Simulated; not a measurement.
# SiH4 (silane): a chain of runs

We compute energy and forces (singlet SiH4, B2GP-PLYP/x2c-SVPall), then energy and forces (triplet SiH4, UB2GP-PLYP/x2c-SVPall), then energy and gradient (singlet SiH4, B2GP-PLYP/x2c-TZVPall), then energy and gradient (triplet SiH4, UB2GP-PLYP/x2c-TZVPall), then energy and gradient (singlet SiH4, B2GP-PLYP/x2c-QZVPall) of H4Si. 

The calculation is run with an electronic-structure code.

**Experimental background.**

All values here are for the gas-phase molecule and come from reference works, so they suit general comparison rather than fine tests. The Si–H bond length is given as 1.480 ± 0.005 Å [3], with 1.479 Å [1] and 1.481 Å [2] beside it.

The vibrational fundamentals include the symmetric stretch ν₁ (a₁) at 2187.0 cm⁻¹, the antisymmetric stretch ν₃ (t₂) at 2190.6 cm⁻¹ and the bend ν₄ (t₂) at 914.2 cm⁻¹ [7]. Anharmonicity puts the observed stretches roughly 80 cm⁻¹ below harmonic frequencies, far more than the gap between the two.

The standard enthalpy of formation of the gas is 34.3 kJ/mol [4]; another compilation gives 8.2 kcal/mol at 298.15 K [6], which is the same value within rounding. Relative to a static reaction energy from solid silicon and H₂, zero-point motion raises the enthalpy by about 20 kJ/mol, and thermal terms at room temperature lower it by about 10 kJ/mol.

The first ionisation energy is 11.00 ± 0.02 eV [10]. This corresponds to the adiabatic threshold; vertical ionisation lies more than 1 eV higher, because the cation distorts strongly from the tetrahedral shape.

For the Si 2p core level, Rydberg series limits in soft X-ray absorption lie at 107.2 eV (2p₃/₂) and 107.8 eV (2p₁/₂) [9]. The difference of 0.6 eV is the spin-orbit splitting. Photoelectron spectroscopy gives a Si 2p binding energy of 107.1 eV [12], slightly below both limits.

Gas-kinetic measurements give Arrhenius activation energies for hydrogen abstraction. For attack by CF₃ they are 4.9 kcal/mol with SiH₄ and 6.0 kcal/mol with SiD₄; for CH₃ they are 6.9 and 8.2 kcal/mol [8]. Deuteration thus raises the activation energy by 1.1 and 1.3 kcal/mol, in the direction expected from the lower zero-point energy of the Si–D bond. These are fitted rate parameters, not classical barrier heights.

The remaining values are less secure. The bend ν₂ (e) is listed at 974.6 cm⁻¹ [7], a little above the usual value of about 970 cm⁻¹. Stretching frequencies of 2180 cm⁻¹ (symmetric) and 2183 cm⁻¹ (antisymmetric) [1] are old and several cm⁻¹ too low. A formation enthalpy of 30.54 kJ/mol [5] is likewise an older figure, below the now usual 34 kJ/mol. The average dipole polarizability of 5.44 × 10⁻²⁴ cm³ [11] is unusually high, the usual value being about 4.8 × 10⁻²⁴ cm³.

Sources

[1] a printed reference work, on XH stretching frequencies of simple hydrides
[2] a printed reference work, on equilibrium geometries of small hydride molecules
[3] a printed reference work, on bond lengths and angles of inorganic molecules
[4] a printed reference work, on standard thermodynamic data of inorganic substances
[5] a printed reference work, on standard thermochemical data of inorganic and organic substances
[6] a printed reference work, on standard thermochemical properties of inorganic compounds
[7] a printed reference work, on vibrational frequencies of small polyatomic molecules
[8] a printed reference work, on gas-phase hydrogen abstraction by radicals from silanes
[9] a printed reference work, on synchrotron absorption and photoionization spectroscopy of molecules
[10] a printed reference work, on ionisation energies of gas-phase atoms and small molecules
[11] a printed reference work, on average electric dipole polarizabilities of molecules
[12] a printed reference work, on core-level binding energies from photoelectron spectroscopy

The runs below aren't set against these values.

**1. Starting point**

SiH4: 5 atoms, total charge 0, spin state singlet. SMILES: `[SiH4]`. Geometry: relaxed at PBE0-D4/def2-TZVP.

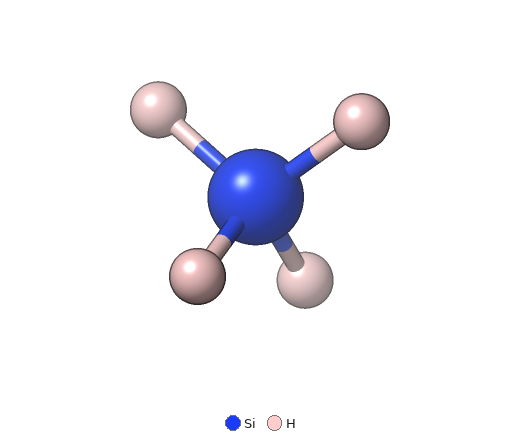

The structure, seen from a chosen angle (silicon blue, hydrogen pink).

**2. Energy and forces at B2GP-PLYP/x2c-SVPall (sfX2C) (run 1)**

molecule.yaml reads:

```yaml
crystal:
  periodic: [false, false, false]
  atoms:
    - {symbol: Si, position_ang: [-0.000000, 0.000000, -0.000100]}
    - {symbol: H, position_ang: [0.967600, -0.688400, 0.890900]}
    - {symbol: H, position_ang: [-1.331000, 0.044900, 0.656000]}
    - {symbol: H, position_ang: [-0.105100, -0.740300, -1.282600]}
    - {symbol: H, position_ang: [0.468500, 1.383800, -0.264200]}
basis:
  gaussian:
    orbitals: x2c-SVPall.json
hamiltonian:
  xc: {name: B2GP-PLYP}
output: {forces: true, orbitals: {seedname: orbitals}}
total_charge: 0
```

The basis set x2c-SVPall is read from a file made from the Basis Set Exchange's data (not shown).

The run is started by

```bash
$ dft run molecule.yaml --threads 1 --pin off --max-ram 2610MiB --events-out events.jsonl --progress --plain --runs-dir runs
```

The program printed:

```text
Warning: RAYON_NUM_THREADS=1 ignored (pool sized by the plan → 1); use --threads N
Functional definition: B2GP-PLYP
  name "B2GP-PLYP"
  parameter a = 0.65
  parameter c = 0.36
  exchange = (1 - a)*b88_x + a*exact_x
  correlation = (1 - c)*lyp_c + c*(mp2_os + mp2_ss)
370 factors; integrals over basis functions are off by at most 1.2e-3 eV
mean field evaluation 1: about -7949.6617 eV, gradient 5.5e0 eV
mean field evaluation 2: about -7949.6613 eV, gradient 5.5e0 eV
mean field evaluation 4: about -7949.8240 eV, gradient 2.0e-1 eV
mean field evaluation 8: about -7949.8242 eV, gradient 2.8e-4 eV
mean field -7949.82415847 eV, -292.1506492394 hartree, gradient 9.9e-6 eV, S^2 0.000000; 0 other end points of the search recorded, 0 dependent functions left out
5 core orbitals not correlated: weight in the atoms' cores, before any rotation towards them, 1.000 or more for the frozen orbitals, at most 0.000 for the correlated occupied ones
reference -7949.82425361 eV, -292.1506527358 hartree; 4, 4 occupied and 29, 29 virtual orbitals, 370 factors
second order -3.66200417 eV of doubles, -0.00000000 eV of singles
the calculation of the forces begins
Total energy: -7951.14257511 eV, -292.1991001574 hartree
Relativity: scalar
Atom 0 at    -0.000000     0.000000    -0.000100 Å, force     0.000149     0.000884     0.001825 eV/Å
Atom 1 at     0.967600    -0.688400     0.890900 Å, force    -0.034783     0.024887    -0.032745 eV/Å
Atom 2 at    -1.331000     0.044900     0.656000 Å, force     0.048180    -0.001446    -0.024370 eV/Å
Atom 3 at    -0.105100    -0.740300    -1.282600 Å, force     0.003811     0.026742     0.045921 eV/Å
Atom 4 at     0.468500     1.383800    -0.264200 Å, force    -0.017356    -0.051068     0.009368 eV/Å
Dipole moment:    -0.000001    -0.000003    -0.000118 e Å
```

It took 1.4 s on 1 thread of Intel Xeon Platinum 8259CL at 2.50GHz (Skylake/Cascade Lake), shared host.

**3. The triplet: energy and gradient at UB2GP-PLYP/x2c-SVPall (sfX2C) (run 2)**

run.yaml reads:

```yaml
crystal:
  periodic: [false, false, false]
  atoms:
    - symbol: Si
      position_ang: [-0.000000, 0.000000, -0.000100]
    - symbol: H
      position_ang: [0.967600, -0.688400, 0.890900]
    - symbol: H
      position_ang: [-1.331000, 0.044900, 0.656000]
    - symbol: H
      position_ang: [-0.105100, -0.740300, -1.282600]
    - symbol: H
      position_ang: [0.468500, 1.383800, -0.264200]
basis:
  gaussian:
    orbitals: x2c-SVPall.json
output:
  forces: true
hamiltonian:
  xc: {name: B2GP-PLYP}
magnetization:
  spin_polarized: true
  initial_magnetization: 2
```

The basis set x2c-SVPall is read from a file made from the Basis Set Exchange's data (not shown).

The run is started by

```bash
$ dft run run.yaml --threads 1 --pin off --max-ram 2610MiB --events-out events.jsonl --progress --plain --runs-dir runs
```

The program printed, shortened:

```text
Warning: RAYON_NUM_THREADS=1 ignored (pool sized by the plan → 1); use --threads N
[... 2 set-up lines as earlier in the session ...]
[...]
370 factors; integrals over basis functions are off by at most 1.2e-3 eV
[...]
a density is far from that of the atoms, so the factors are made again for it
377 factors; integrals over basis functions are off by at most 1.2e-3 eV
[...]
mean field -7940.78699018 eV, -291.8185394305 hartree, gradient 1.3e-6 eV, S^2 2.002487; 5 other end points of the search recorded, 0 dependent functions left out
5 core orbitals not correlated: weight in the atoms' cores, before any rotation towards them, 1.000 or more for the frozen orbitals, at most 0.000 for the correlated occupied ones
reference -7940.78708320 eV, -291.8185428486 hartree; 5, 3 occupied and 28, 30 virtual orbitals, 377 factors
second order -3.52750685 eV of doubles, -0.00000000 eV of singles
[...]
Total energy: -7942.05698566 eV, -291.8652109035 hartree
Relativity: scalar
Atom 0 at    -0.000000     0.000000    -0.000100 Å, force    -6.720415     4.783703    -6.195994 eV/Å
Atom 1 at     0.967600    -0.688400     0.890900 Å, force     5.141154    -3.658719     4.740559 eV/Å
Atom 2 at    -1.331000     0.044900     0.656000 Å, force     0.354904    -0.407921     0.650717 eV/Å
Atom 3 at    -0.105100    -0.740300    -1.282600 Å, force     0.562423    -0.539689     0.314460 eV/Å
Atom 4 at     0.468500     1.383800    -0.264200 Å, force     0.661935    -0.177374     0.490257 eV/Å
Dipole moment:     0.204983    -0.145921     0.189251 e Å
```

Wall time 5.4 s (1 thread of Intel Xeon Platinum 8259CL at 2.50GHz (Skylake/Cascade Lake), shared host); peak memory 0.11 GiB.

**4. Energy and forces at B2GP-PLYP/x2c-TZVPall (sfX2C) (run 3)**

Changes to molecule.yaml since step 2:

```diff
@@ -10,6 +10,7 @@
   gaussian:
-    orbitals: x2c-SVPall.json
+    orbitals: x2c-TZVPall.json
 hamiltonian:
   xc: {name: B2GP-PLYP}
-output: {forces: true, orbitals: {seedname: orbitals}}
-total_charge: 0
+output:
+  forces: true
+  orbitals: {seedname: orbitals}
```

The basis set x2c-TZVPall is read from a file made from the Basis Set Exchange's data (not shown).

The run is started by

```bash
$ dft run molecule.yaml --threads 1 --pin off --max-ram 2610MiB --events-out events.jsonl --progress --plain --runs-dir runs
```

The program printed, shortened:

```text
Warning: RAYON_NUM_THREADS=1 ignored (pool sized by the plan → 1); use --threads N
[... 2 set-up lines as earlier in the session ...]
[...]
414 factors; integrals over basis functions are off by at most 1.0e-3 eV
[...]
mean field -7952.87249199 eV, -292.2626734301 hartree, gradient 1.9e-6 eV, S^2 0.000000; 0 other end points of the search recorded, 0 dependent functions left out
5 core orbitals not correlated: weight in the atoms' cores, before any rotation towards them, 1.000 or more for the frozen orbitals, at most 0.000 for the correlated occupied ones
reference -7952.87259240 eV, -292.2626771199 hartree; 4, 4 occupied and 52, 52 virtual orbitals, 414 factors
second order -4.14308068 eV of doubles, -0.00000000 eV of singles
[...]
Total energy: -7954.36410144 eV, -292.3174890663 hartree
Relativity: scalar
Atom 0 at    -0.000000     0.000000    -0.000100 Å, force     0.000142     0.000844     0.001840 eV/Å
Atom 1 at     0.967600    -0.688400     0.890900 Å, force    -0.117027     0.083396    -0.108467 eV/Å
Atom 2 at    -1.331000     0.044900     0.656000 Å, force     0.161301    -0.005267    -0.080123 eV/Å
Atom 3 at    -0.105100    -0.740300    -1.282600 Å, force     0.012743     0.089666     0.154938 eV/Å
Atom 4 at     0.468500     1.383800    -0.264200 Å, force    -0.057160    -0.168639     0.031812 eV/Å
Dipole moment:    -0.000001    -0.000003    -0.000115 e Å
```

Run time: 2 s. Hardware: 1 thread of Intel Xeon Platinum 8259CL at 2.50GHz (Skylake/Cascade Lake), shared host; peak memory 0.12 GiB.

**5. The triplet: energy and forces at UB2GP-PLYP/x2c-TZVPall (sfX2C) (run 4)**

run.yaml reads:

```yaml
basis:
  gaussian:
    orbitals: x2c-TZVPall.json
crystal:
  periodic: [false, false, false]
  atoms:
    - {symbol: Si, position_ang: [-0.000000, 0.000000, -0.000100]}
    - {symbol: H, position_ang: [0.967600, -0.688400, 0.890900]}
    - {symbol: H, position_ang: [-1.331000, 0.044900, 0.656000]}
    - {symbol: H, position_ang: [-0.105100, -0.740300, -1.282600]}
    - {symbol: H, position_ang: [0.468500, 1.383800, -0.264200]}
output: {forces: true}
magnetization:
  spin_polarized: true
  initial_magnetization: 2
hamiltonian:
  xc: {name: B2GP-PLYP}
```

The basis set x2c-TZVPall is read from a file made from the Basis Set Exchange's data (not shown).

The run is started by

```bash
$ dft run run.yaml --threads 1 --pin off --max-ram 2610MiB --events-out events.jsonl --progress --plain --runs-dir runs
```

The program printed, shortened:

```text
Warning: RAYON_NUM_THREADS=1 ignored (pool sized by the plan → 1); use --threads N
[... 2 set-up lines as earlier in the session ...]
[...]
414 factors; integrals over basis functions are off by at most 1.0e-3 eV
[...]
a density is far from that of the atoms, so the factors are made again for it
426 factors; integrals over basis functions are off by at most 9.8e-4 eV
[...]
mean field -7944.02388016 eV, -291.9374929432 hartree, gradient 3.9e-6 eV, S^2 2.002692; 7 other end points of the search recorded, 0 dependent functions left out
5 core orbitals not correlated: weight in the atoms' cores, before any rotation towards them, 1.000 or more for the frozen orbitals, at most 0.000 for the correlated occupied ones
reference -7944.02399160 eV, -291.9374970383 hartree; 5, 3 occupied and 51, 53 virtual orbitals, 426 factors
second order -4.09184484 eV of doubles, -0.00000000 eV of singles
[...]
Total energy: -7945.49705574 eV, -291.9916311471 hartree
Relativity: scalar
Atom 0 at    -0.000000     0.000000    -0.000100 Å, force    -6.219872     4.427284    -5.733607 eV/Å
Atom 1 at     0.967600    -0.688400     0.890900 Å, force     4.608641    -3.279795     4.249521 eV/Å
Atom 2 at    -1.331000     0.044900     0.656000 Å, force     0.418130    -0.405682     0.610346 eV/Å
Atom 3 at    -0.105100    -0.740300    -1.282600 Å, force     0.561806    -0.496806     0.375558 eV/Å
Atom 4 at     0.468500     1.383800    -0.264200 Å, force     0.631294    -0.245001     0.498182 eV/Å
Dipole moment:     0.316797    -0.225478     0.292234 e Å
```

It took 14 s on 1 thread of Intel Xeon Platinum 8259CL at 2.50GHz (Skylake/Cascade Lake), shared host; peak memory 0.14 GiB.

**6. Energy and gradient at B2GP-PLYP/x2c-QZVPall (sfX2C) (run 5)**

job.yaml reads:

```yaml
crystal:
  periodic: [false, false, false]
  atoms:
    - symbol: Si
      position_ang: [-0.000000, 0.000000, -0.000100]
    - symbol: H
      position_ang: [0.967600, -0.688400, 0.890900]
    - symbol: H
      position_ang: [-1.331000, 0.044900, 0.656000]
    - symbol: H
      position_ang: [-0.105100, -0.740300, -1.282600]
    - symbol: H
      position_ang: [0.468500, 1.383800, -0.264200]
basis:
  gaussian:
    orbitals: x2c-QZVPall.json
hamiltonian:
  xc: {name: B2GP-PLYP}
output: {forces: true, orbitals: {seedname: orbitals}}
```

The basis set x2c-QZVPall is read from a file made from the Basis Set Exchange's data (not shown).

The run is started by

```bash
$ dft run job.yaml --threads 1 --pin off --max-ram 2610MiB --events-out events.jsonl --progress --plain --runs-dir runs
```

The program printed, shortened:

```text
Warning: RAYON_NUM_THREADS=1 ignored (pool sized by the plan → 1); use --threads N
[... 2 set-up lines as earlier in the session ...]
[...]
1096 factors; integrals over basis functions are off by at most 7.2e-4 eV
[...]
mean field -7953.19618232 eV, -292.2745688302 hartree, gradient 9.1e-7 eV, S^2 0.000000; 0 other end points of the search recorded, 0 dependent functions left out
5 core orbitals not correlated: weight in the atoms' cores, before any rotation towards them, 1.000 or more for the frozen orbitals, at most 0.000 for the correlated occupied ones
reference -7953.19629594 eV, -292.2745730057 hartree; 4, 4 occupied and 181, 181 virtual orbitals, 1096 factors
second order -4.80763115 eV of doubles, -0.00000000 eV of singles
[...]
Total energy: -7954.92704315 eV, -292.3381767926 hartree
Relativity: scalar
Atom 0 at    -0.000000     0.000000    -0.000100 Å, force     0.000140     0.000834     0.001849 eV/Å
Atom 1 at     0.967600    -0.688400     0.890900 Å, force    -0.144983     0.103285    -0.134208 eV/Å
Atom 2 at    -1.331000     0.044900     0.656000 Å, force     0.199755    -0.006564    -0.099077 eV/Å
Atom 3 at    -0.105100    -0.740300    -1.282600 Å, force     0.015780     0.111055     0.191995 eV/Å
Atom 4 at     0.468500     1.383800    -0.264200 Å, force    -0.070692    -0.208610     0.039441 eV/Å
Dipole moment:    -0.000001    -0.000004    -0.000114 e Å
```

Run time: 14 s. Hardware: 1 thread of Intel Xeon Platinum 8259CL at 2.50GHz (Skylake/Cascade Lake), shared host; peak memory 0.54 GiB.

**7. Summary of results**

```
                                                               quantity          value
                              run 1, B2GP-PLYP/x2c-SVPall: total energy  -292.19910 Eh
                  run 1, B2GP-PLYP/x2c-SVPall: dipole moment (SCF part)         0.00 D
         run 1, B2GP-PLYP/x2c-SVPall: HOMO energy (SCF part's orbitals)      -11.72 eV
         run 1, B2GP-PLYP/x2c-SVPall: LUMO energy (SCF part's orbitals)        3.23 eV
       run 1, B2GP-PLYP/x2c-SVPall: HOMO–LUMO gap (SCF part's orbitals)       14.95 eV
                  run 1, B2GP-PLYP/x2c-SVPall: largest force on an atom     0.055 eV/Å
                                           triplet, run 2: total energy  -291.86521 Eh
                               triplet, run 2: dipole moment (SCF part)         1.51 D
                                                   triplet, run 2: ⟨S²⟩          2.002
                               triplet, run 2: largest force on an atom    10.317 eV/Å
                             run 3, B2GP-PLYP/x2c-TZVPall: total energy  -292.31749 Eh
                 run 3, B2GP-PLYP/x2c-TZVPall: dipole moment (SCF part)         0.00 D
        run 3, B2GP-PLYP/x2c-TZVPall: HOMO energy (SCF part's orbitals)      -11.72 eV
        run 3, B2GP-PLYP/x2c-TZVPall: LUMO energy (SCF part's orbitals)        2.66 eV
      run 3, B2GP-PLYP/x2c-TZVPall: HOMO–LUMO gap (SCF part's orbitals)       14.38 eV
                 run 3, B2GP-PLYP/x2c-TZVPall: largest force on an atom     0.181 eV/Å
                                           triplet, run 4: total energy  -291.99163 Eh
                               triplet, run 4: dipole moment (SCF part)         2.34 D
                                                   triplet, run 4: ⟨S²⟩          2.003
                               triplet, run 4: largest force on an atom     9.548 eV/Å
                             run 5, B2GP-PLYP/x2c-QZVPall: total energy  -292.33818 Eh
                 run 5, B2GP-PLYP/x2c-QZVPall: dipole moment (SCF part)         0.00 D
        run 5, B2GP-PLYP/x2c-QZVPall: HOMO energy (SCF part's orbitals)      -11.72 eV
        run 5, B2GP-PLYP/x2c-QZVPall: LUMO energy (SCF part's orbitals)        2.08 eV
      run 5, B2GP-PLYP/x2c-QZVPall: HOMO–LUMO gap (SCF part's orbitals)       13.79 eV
                 run 5, B2GP-PLYP/x2c-QZVPall: largest force on an atom     0.224 eV/Å
 vertical energy of the triplet above the singlet, B2GP-PLYP/x2c-SVPall       9.086 eV
vertical energy of the triplet above the singlet, B2GP-PLYP/x2c-TZVPall       8.867 eV
```

In words: At B2GP-PLYP/x2c-SVPall: at this shape the triplet lies 9.09 eV (210 kcal/mol) above the singlet. At B2GP-PLYP/x2c-TZVPall: at this shape the triplet lies 8.87 eV (204 kcal/mol) above the singlet. Mulliken charges (run 1, B2GP-PLYP/x2c-SVPall) run from -0.10 on H2 to +0.42 on Si1; they depend strongly on the basis. Mulliken charges (triplet, run 2) run from -0.06 on Si1 to +0.07 on H2. Mulliken charges (run 3, B2GP-PLYP/x2c-TZVPall) run from -0.03 on H2 to +0.14 on Si1.
